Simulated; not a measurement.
**revPBE/def2-TZVP run of GeH3Cl (chlorogermane)**

Aim: the vertical ionisation energy of GeH3Cl (chlorogermane) at revPBE/def2-TZVP, from 2 runs. 

The results are computed with an electronic-structure code.

46 further runs of the same task are left out: 6 that didn't finish, 40 set aside as unsound or not needed.

**Experimental background.**

The values here refer to the free GeH₃Cl molecule, a symmetric top of C₃ᵥ symmetry, and all are compiled values from reference works. The Ge–Cl bond length is 2.150 Å, from infrared and microwave spectroscopy of the gas [3]. The total electric dipole moment in the gas phase is 2.13 ± 0.02 D [2].

Vibrational spectroscopy of the gas gives all six fundamentals, three of species a₁ and three doubly degenerate ones of species e. The Ge–H stretches lie at 2121 cm⁻¹ (ν₁, a₁) and 2129.1 cm⁻¹ (ν₄, e) [1]. The GeH₃ deformations follow at 848 cm⁻¹ (ν₂, a₁) and 874.7 cm⁻¹ (ν₅, e), and the GeH₃ rock at 603.9 cm⁻¹ (ν₆, e) [1]. The lowest fundamental, mainly the Ge–Cl stretch, is at 423 cm⁻¹ (ν₃, a₁) [1]. The two Ge–H stretches are thus only about 8 cm⁻¹ apart, with the degenerate one higher, while the two deformations differ by about 27 cm⁻¹ in the same order.

These are observed fundamentals, and anharmonicity places the two Ge–H stretches some tens of cm⁻¹ below the corresponding harmonic frequencies, with much smaller effects expected for the Ge–Cl stretch. The compiled values suit a general check of a calculation better than a fine test.

Sources

[1] a printed reference work, on vibrational frequencies of small polyatomic molecules
[2] a printed reference work, on gas-phase electric dipole moments of inorganic molecules
[3] a printed reference work, on gas-phase molecular structures, bond lengths and angles

The runs below aren't set against these values.

## 1. The molecule

GeH3Cl has 5 atoms, charge 0, and is taken as a singlet. SMILES: `[Cl][GeH3]`. The coordinates come from a PBE0-D4/def2-TZVP relaxation.

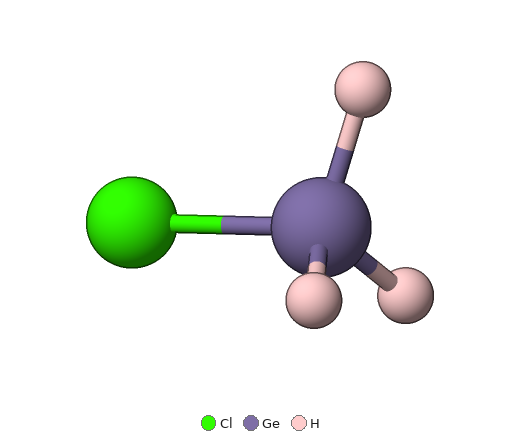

Viewed from a chosen angle; chlorine green, germanium purple, hydrogen pink.

## 2. A single-point energy at revPBE/def2-TZVP

job.yaml reads:

```yaml
crystal:
  periodic: [false, false, false]
  atoms:
    - {symbol: Cl, position_ang: [-1.875800, -0.025100, 0.641300]}
    - {symbol: Ge, position_ang: [0.161800, -0.013900, -0.060600]}
    - {symbol: H, position_ang: [0.160400, 0.656200, -1.438100]}
    - {symbol: H, position_ang: [0.619000, -1.473700, -0.140600]}
    - {symbol: H, position_ang: [0.984500, 0.782900, 0.956700]}
basis:
  gaussian: {orbitals: def2-TZVP}
hamiltonian: {xc: {name: revPBE}}
accuracy: high
output: {orbitals: {seedname: orbitals}}
```

The run is started by

```console
$ dft run job.yaml --threads 1 --pin off --max-ram 3480MiB --events-out events.jsonl --progress --plain --runs-dir runs
```

What it wrote:

```text
Warning: RAYON_NUM_THREADS=1 ignored (pool sized by the plan → 1); use --threads N
Functional definition: revPBE
  name "revPBE"
  parameter kappa = 1.245
  parameter beta = 0.06672455060314922
  exchange = pbe_x(kappa = kappa, mu = beta*pi^2/3)
  correlation = pbe_c(beta = beta)
1678 factors; integrals over basis functions are off by at most 4.4e-9 eV
mean field evaluation 1: about -69083.4196 eV, gradient 2.7e1 eV
mean field evaluation 2: about -69083.4084 eV, gradient 3.3e1 eV
mean field evaluation 4: about -69084.3535 eV, gradient 1.4e0 eV
mean field evaluation 8: about -69084.3589 eV, gradient 2.7e-2 eV
mean field evaluation 16: about -69084.3589 eV, gradient 5.4e-7 eV
mean field -69084.35893717 eV, -2538.8033638806 hartree, gradient 5.2e-8 eV, S^2 0.000000; 0 other end points of the search recorded, 0 dependent functions left out
reference -69084.35894091 eV, -2538.8033640181 hartree; 26, 26 occupied and 77, 77 virtual orbitals, 1678 factors
Total energy: -69084.35894091 eV, -2538.8033640181 hartree
```

It took 5.7 s on 1 thread of Arm Neoverse V1, shared host; peak memory 0.21 GiB.

## 3. The doublet cation, same level

in.yaml reads:

```yaml
basis:
  gaussian:
    orbitals: def2-TZVP
crystal:
  periodic: [false, false, false]
  atoms:
    - {symbol: Cl, position_ang: [-1.875800, -0.025100, 0.641300]}
    - {symbol: Ge, position_ang: [0.161800, -0.013900, -0.060600]}
    - {symbol: H, position_ang: [0.160400, 0.656200, -1.438100]}
    - {symbol: H, position_ang: [0.619000, -1.473700, -0.140600]}
    - {symbol: H, position_ang: [0.984500, 0.782900, 0.956700]}
output: {orbitals: {seedname: orbitals}}
accuracy: high
hamiltonian:
  xc: {name: revPBE}
magnetization:
  spin_polarized: true
  initial_magnetization: 1
total_charge: 1
```

The run is started by

```console
$ dft run in.yaml --threads 1 --pin off --max-ram 3480MiB --events-out events.jsonl --progress --plain --runs-dir runs
```

What it wrote, shortened:

```text
Warning: RAYON_NUM_THREADS=1 ignored (pool sized by the plan → 1); use --threads N
Functional definition: revPBE
  name "revPBE"
[...]
1677 factors; integrals over basis functions are off by at most 4.5e-9 eV
[...]
mean field -69073.51184152 eV, -2538.4047404678 hartree, gradient 3.7e-8 eV, S^2 0.753596; 8 other end points of the search recorded, 0 dependent functions left out
reference -69073.51184533 eV, -2538.4047406078 hartree; 26, 25 occupied and 77, 78 virtual orbitals, 1677 factors
Total energy: -69073.51184533 eV, -2538.4047406078 hartree
```

It took 49 s on 1 thread of Arm Neoverse V1, shared host; peak memory 0.28 GiB.

## 4. Outcome

At revPBE/def2-TZVP:

| quantity | value |
| --- | --- |
| singlet GeH3Cl: total energy | -2538.80336 Eh |
| singlet GeH3Cl: HOMO energy | -7.36 eV |
| singlet GeH3Cl: LUMO energy | -1.09 eV |
| singlet GeH3Cl: HOMO–LUMO gap | 6.26 eV |
| doublet cation: total energy | -2538.40474 Eh |
| doublet cation: HOMO energy (highest over α and β) | -14.22 eV |
| doublet cation: ⟨S²⟩ | 0.754 |
| vertical ionisation energy (to the doublet cation) | 10.847 eV |

In words: The vertical ionisation energy comes to 10.85 eV (250 kcal/mol). The negative HOMO energy of the first species, 7.36 eV, lies 3.49 eV below that difference.
